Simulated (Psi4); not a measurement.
**RuO4 (ruthenium tetroxide): PBE/def2-TZVP (Coulomb fitting set, core potential, sweep point 1)**

What is the vertical ionisation energy of RuO4 (ruthenium tetroxide) at PBE/def2-TZVP (Coulomb fitting set, core potential, sweep point 1)? 

The results are computed with Psi4 1.11.

4 further runs of the same task are left out: 4 that didn't finish. Runs told in other sessions of the task aren't counted.

**What is known from experiment.**

The values below are for the free molecule and come from reference works.

Gas electron diffraction gives a Ru–O bond length of 1.706 Å in the tetrahedral molecule [3]. With all four bonds equivalent, this one length fixes the structure, and it can test a computed geometry to about a hundredth of an ångström.

The formation enthalpy of the gas from the elements at 298 K is −184.1 kJ/mol [1]. The matching calculation is for solid ruthenium and two O₂ molecules forming RuO₄, so any error in the computed energy of O₂ counts twice.

Photoelectron spectroscopy of the vapour places the first three bands at 12.15, 12.92 and 13.93 eV in one compilation [4], and at 12.1, 12.9 and 13.8 eV in another, which assigns all three to oxygen 2p π orbitals [2]; the assignment of the second and third is disputed. The first two agree within rounding; the third differs by about 0.1 eV. A further band, labelled 2t₂, lies at 16.10 eV [4]. The order and spacing of the bands can be compared with computed ionisation energies, but differences of 0.1 eV carry little weight.

In the electronic spectrum of the gas, two charge-transfer bands, assigned to excitation from oxygen 2p π orbitals into the empty e π* level, have maxima at 3.16 and 4.15 eV [2]. Their counterparts are computed excitation energies of dipole-allowed singlet states. The difference between ionisation energy and electron affinity is much larger, because it omits the attraction between the excited electron and the hole.

Sources

[1] a printed reference work, on thermochemical data of elements and inorganic compounds
[2] a printed reference work, on electronic spectra of transition-metal halide and oxide molecules
[3] a printed reference work, on gas-phase molecular structures of inorganic molecules
[4] a printed reference work, on photoelectron spectra of gaseous metal halides and oxides

This is context; the session makes no direct comparison.

## 1. Starting point

RuO4 has 5 atoms, charge 0, and is taken as a singlet. SMILES: `[O]=[Ru](=[O])(=[O])=[O]`. The coordinates come from a PBE0-D4/def2-TZVP relaxation.

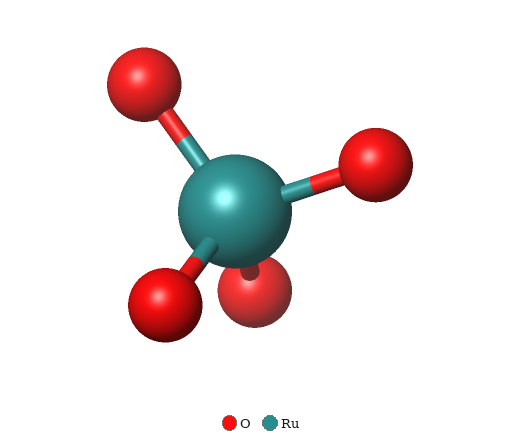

The structure, seen from a chosen angle (oxygen red, ruthenium teal).

## 2. A single-point energy at PBE/def2-TZVP (Coulomb fitting set, core potential, sweep point 1)

o4ru.in reads:

```
memory 1.6 GB

molecule {
  0 1
  O     -0.839900    -0.286700     1.406400
  Ru     0.000000     0.000000     0.000000
  O      1.399200    -0.898800    -0.003100
  O     -0.938400    -0.430700    -1.303700
  O      0.379100     1.616200    -0.099600
  units angstrom
  symmetry c1
}

set basis def2-TZVP
set reference rks
set puream true
set scf_type df
set dft_radial_points 99
set dft_spherical_points 590
set df_basis_scf def2-universal-jfit

energy('pbe')
```

Started as:

```sh
$ psi4 -n 1 o4ru.in o4ru.out
```

o4ru.out (excerpt; [...] marks lines left out):

```text
[...]
    !!!  WARNING: ECP capability is in beta. Please check occupations closely.  !!!
[...]
  Running in c1 symmetry.
[...]
  Nuclear repulsion =  237.743968234940013
[...]
  Multiplicity = 1
[...]
  Nalpha       = 24
  Nbeta        = 24
[...]
    Number of basis functions: 164
[...]
   @DF-RKS iter   1:  -392.52469997296322    2.50819e+00   1.72672e-02 DIIS/ADIIS
[...]
   @DF-RKS iter  15:  -395.68542566353921   -9.30713e-08   4.73092e-07 DIIS
[...]
    Orbital Energies [Eh]
    ---------------------
    Doubly Occupied:
       1A    -18.843219     2A    -18.843215     3A    -18.843209
       4A    -18.843197     5A     -3.123377     6A     -2.008005
       7A     -2.008001     8A     -2.007999     9A     -0.926844
      10A     -0.916662    11A     -0.916656    12A     -0.916647
      13A     -0.498602    14A     -0.498600    15A     -0.493697
      16A     -0.493695    17A     -0.493692    18A     -0.387977
      19A     -0.353846    20A     -0.353844    21A     -0.353843
      22A     -0.326426    23A     -0.326424    24A     -0.326420
[...]
  @DF-RKS Final Energy:  -395.68542566353921
   => Energetics <=
    Nuclear Repulsion Energy =            237.7439682349400130
    One-Electron Energy =               -1049.4087275328724900
    Two-Electron Energy =                 459.9489967842900455
    DFT Exchange-Correlation Energy =     -43.9696631498967250
    Empirical Dispersion Energy =           0.0000000000000000
    VV10 Nonlocal Energy =                  0.0000000000000000
    Total Energy =                       -395.6854256635392062
[...]
 Multipole Moments:
 ------------------------------------------------------------------------------------
     Multipole            Electronic (a.u.)      Nuclear  (a.u.)        Total (a.u.)
 ------------------------------------------------------------------------------------
 L = 1.  Multiply by 2.5417464519 to convert [e a0] to [Debye]
 Dipole X            :          0.0000055            0.0000000            0.0000055
 Dipole Y            :         -0.0000006            0.0000000           -0.0000006
 Dipole Z            :          0.0000308            0.0000000            0.0000308
 Magnitude           :                                                    0.0000313
[...]
```

Wall time 23 s (1 thread of Intel Xeon Platinum 8259CL at 2.50GHz (Skylake/Cascade Lake), shared host); peak memory 1.2 GiB.

## 3. The doublet cation, same level

input.in reads:

```
memory 1600 MB

molecule {
  1 2
  O     -0.839900    -0.286700     1.406400
  Ru     0.000000     0.000000     0.000000
  O      1.399200    -0.898800    -0.003100
  O     -0.938400    -0.430700    -1.303700
  O      0.379100     1.616200    -0.099600
  symmetry c1
}

set reference uks
set puream true
set scf_type df
set dft_radial_points 99
set dft_spherical_points 590
set df_basis_scf def2-universal-jfit
set maxiter 100

e_tot = energy("pbe/def2-TZVP")
print_variables()
```

Started as:

```sh
$ psi4 -n 1 input.in input.out
```

input.out (excerpt; [...] marks lines left out):

```text
[...]
  Running in c1 symmetry.
[...]
  Nuclear repulsion =  237.743968234940013
[...]
  Multiplicity = 2
[...]
  Nalpha       = 24
  Nbeta        = 23
[...]
    Number of basis functions: 164
[...]
   @DF-UKS iter   1:  -392.20822626812560    2.82467e+00   1.64196e-02 DIIS/ADIIS
[...]
   @DF-UKS iter  61:  -395.23239803053025   -3.04918e-08   6.65827e-07 DIIS
[...]
   @S^2 Observed:                7.605750536E-01
[...]
    Orbital Energies [Eh]
    ---------------------
    Alpha Occupied:
       1A    -19.136579     2A    -19.136305     3A    -19.136246
       4A    -19.135977     5A     -3.388490     6A     -2.273618
       7A     -2.273615     8A     -2.273278     9A     -1.206712
      10A     -1.197058    11A     -1.196921    12A     -1.196568
      13A     -0.772796    14A     -0.763001    15A     -0.760880
      16A     -0.760874    17A     -0.758487    18A     -0.653003
      19A     -0.631303    20A     -0.631300    21A     -0.618506
      22A     -0.616327    23A     -0.598154    24A     -0.598144
    Alpha Virtual:
      25A     -0.478024    26A     -0.465101    27A     -0.384694
[...]
  @DF-UKS Final Energy:  -395.23239803053025
   => Energetics <=
    Nuclear Repulsion Energy =            237.7439682349400130
    One-Electron Energy =               -1036.3535850098915034
    Two-Electron Energy =                 446.9530230621338660
    DFT Exchange-Correlation Energy =     -43.5758043177125742
    Empirical Dispersion Energy =           0.0000000000000000
    VV10 Nonlocal Energy =                  0.0000000000000000
    Total Energy =                       -395.2323980305302484
  UHF NO Occupations:
  HONO-2 :   22  A 1.9987419
  HONO-1 :   23  A 1.9976910
[...]
 Multipole Moments:
 ------------------------------------------------------------------------------------
     Multipole            Electronic (a.u.)      Nuclear  (a.u.)        Total (a.u.)
 ------------------------------------------------------------------------------------
 L = 1.  Multiply by 2.5417464519 to convert [e a0] to [Debye]
 Dipole X            :          0.0012507            0.0000000            0.0012507
 Dipole Y            :          0.0017959            0.0000000            0.0017959
 Dipole Z            :         -0.0015916            0.0000000           -0.0015916
 Magnitude           :                                                    0.0027061
[...]
```

Run time: 2.1 min. Hardware: 1 thread of Intel Xeon Platinum 8259CL at 2.50GHz (Skylake/Cascade Lake), shared host; peak memory 1.2 GiB.

## 4. Outcome

At PBE/def2-TZVP (Coulomb fitting set, core potential, sweep point 1):

| quantity | value |
| --- | --- |
| singlet RuO4: total energy | -395.68543 Eh |
| singlet RuO4: dipole moment | 0.00 D |
| singlet RuO4: HOMO energy | -8.88 eV |
| singlet RuO4: LUMO energy | -5.44 eV |
| singlet RuO4: HOMO–LUMO gap | 3.44 eV |
| doublet cation: total energy | -395.23240 Eh |
| doublet cation: HOMO energy (highest over α and β) | -15.93 eV |
| doublet cation: LUMO energy (lowest over α and β) | -15.79 eV |
| doublet cation: ⟨S²⟩ | 0.761 |
| vertical ionisation energy (to the doublet cation) | 12.328 eV |

Removing an electron at fixed nuclei costs 12.33 eV (284 kcal/mol). The negative HOMO energy of the first species, 8.88 eV, lies 3.45 eV below that difference.
